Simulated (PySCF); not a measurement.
# KF (SMILES [F][K]): CCSD(T)/STO-3G

What is the vertical singlet–triplet gap of KF at CCSD(T)/STO-3G? 

The results are computed with PySCF 2.14.0.

8 further runs of the same task are left out: 1 that didn't finish, 7 set aside as unsound or not needed.

**What is known from experiment.**

Gaseous potassium fluoride: measured values for comparison with calculation

These values describe the free diatomic molecule KF, not the rock-salt solid, and all come from reference works.

The equilibrium bond length is 217.2 pm [3]. As an Re value, it can be set directly against the minimum of a computed potential curve.

The electric dipole moment is given as 28.68 × 10⁻³⁰ C m [3] and as 8.60 D [4]. The two are the same to the precision quoted, and they test how well a calculation describes charge transfer and polarisation of the ions.

The stretching frequency is 426.0 cm⁻¹ [3]. The source calls it a fundamental, but it is probably the harmonic constant ωe, which is the value to set against a harmonic calculation. The fundamental of this molecule lies lower than ωe by roughly 5 cm⁻¹.

For dissociation into neutral gaseous atoms, the bond energy at 298 K is 118.1 kcal/mol [1], a figure also given simply as the K–F bond energy [2]. A De of 490 kJ/mol, again to neutral atoms, lies about 4 kJ/mol lower after conversion [3]. A computed energy for separation into K⁺ and F⁻ is a different quantity.

The enthalpy of formation of the gas from the elements at 298.15 K is −77.2 kcal/mol [5]. This is an old compiled value, better suited to a consistency check than to a fine test of a thermochemical method.

Sources

[1] a printed reference work, on bond dissociation energies of gaseous molecules
[2] a printed reference work, on lone pairs, electronegativity and diatomic bond energies
[3] a printed reference work, on ionic bonding in gas-phase alkali halide molecules
[4] a printed reference work, on bond lengths and dipole moments of small molecules
[5] a printed reference work, on thermodynamic tables of gaseous halides and elements

The runs below aren't set against these values.

## 1. The molecule

KF has 2 atoms, charge 0, and is taken as a singlet. As SMILES, `[F][K]`. Geometry: relaxed at PBE0-D4/def2-TZVP.

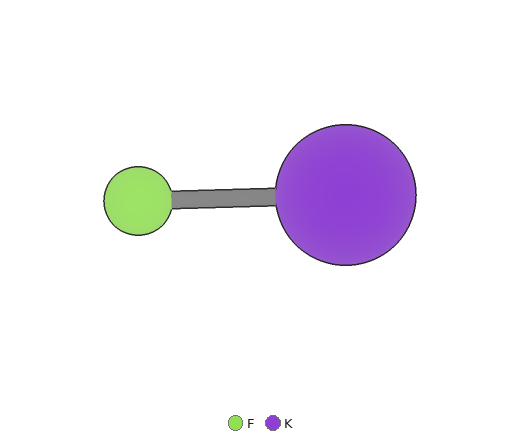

The structure, seen from a chosen angle (fluorine green, potassium purple).

## 2. The energy at CCSD(T)/STO-3G

Contents of job.py:

```python
from pyscf import gto, cc

mol = gto.M(
    atom=[
    ('F', (0.946100, -0.362400, 0.470400)),
    ('K', (-0.916600, 0.302200, -0.466300)),
],
    spin=0,
    max_memory=1860,
    verbose=3,
    basis='sto-3g',
)

calc0 = mol.RHF()
calc0.conv_tol = 1e-10
calc0.kernel()
if not calc0.converged:
    calc0 = calc0.newton().run(calc0.mo_coeff, calc0.mo_occ)

mycc = cc.CCSD(calc0, frozen=6)
mycc.kernel()
e_t = mycc.ccsd_t()
etot = mycc.e_tot + e_t
print(f'total energy: {etot:.8f} hartree')
```

Run with:

```sh
$ OMP_NUM_THREADS=1 python job.py
```

Output:

```text
converged SCF energy = -691.032521760635
E(CCSD) = -691.0959231235628  E_corr = -0.06340136292741663
CCSD(T) correction = -0.0126912068503394
total energy: -691.10861433 hartree
```

It took 0.89 s on 1 thread of Arm Neoverse V1, shared host; peak memory 0.12 GiB.

## 3. The triplet, same level

Contents of input.py:

```python
from pyscf import gto, scf, cc

mol = gto.M(
    atom='''
F        0.946100      -0.362400       0.470400
K       -0.916600       0.302200      -0.466300
''',
    spin=2,
    basis='sto-3g',
    max_memory=1860,
    verbose=4,
)

mf = scf.UHF(mol)
mf.conv_tol = 1e-10
mf.kernel()
if not mf.converged:
    mf = mf.newton().run(mf.mo_coeff, mf.mo_occ)

mycc = cc.CCSD(mf, frozen=6)
mycc.kernel()
e_t = mycc.ccsd_t()
e_tot = mycc.e_tot + e_t
print('E = %.10f Eh' % e_tot)
```

Run with:

```sh
$ OMP_NUM_THREADS=1 python input.py
```

Output:

```text
PySCF version 2.14.0

[INPUT] num. atoms = 2
[INPUT] num. electrons = 28
[INPUT] charge = 0
[INPUT] spin (= nelec alpha-beta = 2S) = 2
[INPUT] symmetry False subgroup None
[INPUT] Mole.unit = angstrom
[INPUT] Symbol           X                Y                Z      unit          X                Y                Z       unit  Magmom
[INPUT]  1 F      0.946100000000  -0.362400000000   0.470400000000 AA    1.787869886451  -0.684836747542   0.888927168995 Bohr   0.0
[INPUT]  2 K     -0.916600000000   0.302200000000  -0.466300000000 AA   -1.732122965776   0.571075234844  -0.881179291885 Bohr   0.0

nuclear repulsion = 41.3510079463002
number of shells = 10
number of NR pGTOs = 54
number of NR cGTOs = 18
basis = sto-3g
ecp = {}

******** <class 'pyscf.scf.uhf.UHF'> ********
method = UHF
initial guess = minao
damping factor = 0
level_shift factor = 0
DIIS = <class 'pyscf.scf.diis.CDIIS'>
diis_start_cycle = 1
diis_space = 8
diis_damp = 0
SCF conv_tol = 1e-10
SCF conv_tol_grad = None
SCF max_cycles = 50
direct_scf = True
direct_scf_tol = 1e-13
number electrons alpha = 15  beta = 13
Set gradient conv threshold to 1e-05
init E= -690.278425836606
[... the frontier-level lines of each cycle are left out ...]

[... 38 lines left out ...]
converged SCF energy = -691.036566105899  <S^2> = 2.0007476  2S+1 = 3.0004984
[... 1 line left out ...]
******** <class 'pyscf.cc.uccsd.UCCSD'> ********
CC2 = 0
CCSD nocc = (np.int64(9), np.int64(7)), nmo = (12, 12)
frozen orbitals 6
max_cycle = 50
direct = 0
conv_tol = 1e-07
conv_tol_normt = 1e-06
diis_space = 6
diis_start_cycle = 0
diis_start_energy_diff = 1e+09
Init t2, MP2 energy = -0.0131690772313937
Init E_corr(UCCSD) = -0.0131690772314042
cycle = 1  E_corr(UCCSD) = -0.0144439104291471  dE = -0.0012748332  norm(t1,t2) = 0.0190294
cycle = 2  E_corr(UCCSD) = -0.0149412680211905  dE = -0.000497357592  norm(t1,t2) = 0.00652737
cycle = 3  E_corr(UCCSD) = -0.0151935065593838  dE = -0.000252238538  norm(t1,t2) = 0.0033607
cycle = 4  E_corr(UCCSD) = -0.0152239490267639  dE = -3.04424674e-05  norm(t1,t2) = 0.00179765
cycle = 5  E_corr(UCCSD) = -0.0152338827103005  dE = -9.93368354e-06  norm(t1,t2) = 0.00130276
cycle = 6  E_corr(UCCSD) = -0.0152494139630092  dE = -1.55312527e-05  norm(t1,t2) = 0.000789905
cycle = 7  E_corr(UCCSD) = -0.0152511604372453  dE = -1.74647424e-06  norm(t1,t2) = 0.000257877
cycle = 8  E_corr(UCCSD) = -0.0152513257227547  dE = -1.65285509e-07  norm(t1,t2) = 0.000103054
cycle = 9  E_corr(UCCSD) = -0.0152512042256987  dE = 1.21497056e-07  norm(t1,t2) = 2.61546e-05
cycle = 10  E_corr(UCCSD) = -0.0152511542991416  dE = 4.9926557e-08  norm(t1,t2) = 6.77232e-06
cycle = 11  E_corr(UCCSD) = -0.0152511262936893  dE = 2.80054523e-08  norm(t1,t2) = 2.48449e-06
cycle = 12  E_corr(UCCSD) = -0.015251109500957  dE = 1.67927323e-08  norm(t1,t2) = 1.01693e-06
cycle = 13  E_corr(UCCSD) = -0.0152510997995153  dE = 9.70144169e-09  norm(t1,t2) = 5.77776e-07
UCCSD converged
E(UCCSD) = -691.0518172056985  E_corr = -0.01525109979951531
UCCSD(T) correction = -0.000437568088250169
E = -691.0522547738 Eh
```

It took 0.78 s on 1 thread of Arm Neoverse V1, shared host; peak memory 0.1 GiB.

## 4. Outcome

Level: CCSD(T)/STO-3G, 6 core orbitals frozen.

```
                                                           quantity          value
                                              singlet: total energy  -691.10861 Eh
                      singlet: dipole moment (Hartree–Fock density)         6.23 D
                       singlet: HOMO energy (Hartree–Fock orbitals)       -4.09 eV
                       singlet: LUMO energy (Hartree–Fock orbitals)        4.97 eV
                     singlet: HOMO–LUMO gap (Hartree–Fock orbitals)        9.06 eV
               singlet: correlation energy (6 core orbitals frozen)      -76.1 mEh
                                            singlet: (T) correction     -12.69 mEh
                                             singlet: T1 diagnostic          0.052
                                              triplet: total energy  -691.05225 Eh
                      triplet: dipole moment (Hartree–Fock density)         2.05 D
triplet: HOMO energy (Hartree–Fock orbitals) (highest over α and β)       -1.30 eV
 triplet: LUMO energy (Hartree–Fock orbitals) (lowest over α and β)        5.16 eV
               triplet: correlation energy (6 core orbitals frozen)      -15.7 mEh
                                            triplet: (T) correction      -0.44 mEh
                         triplet: ⟨S²⟩ of the reference determinant          2.001
                                             triplet: T1 diagnostic          0.004
                   vertical energy of the triplet above the singlet       1.534 eV
```

**Reading.** At this shape the triplet lies 1.53 eV (35 kcal/mol) above the singlet. In a minimal basis such a difference can be off by several eV, whatever the method. The T1 diagnostic (singlet) of 0.052 is above the customary mark for such species, so a single reference may not serve. The triples (singlet) make up 16.7 % of the correlation energy. The triples (triplet) make up 2.8 % of the correlation energy.
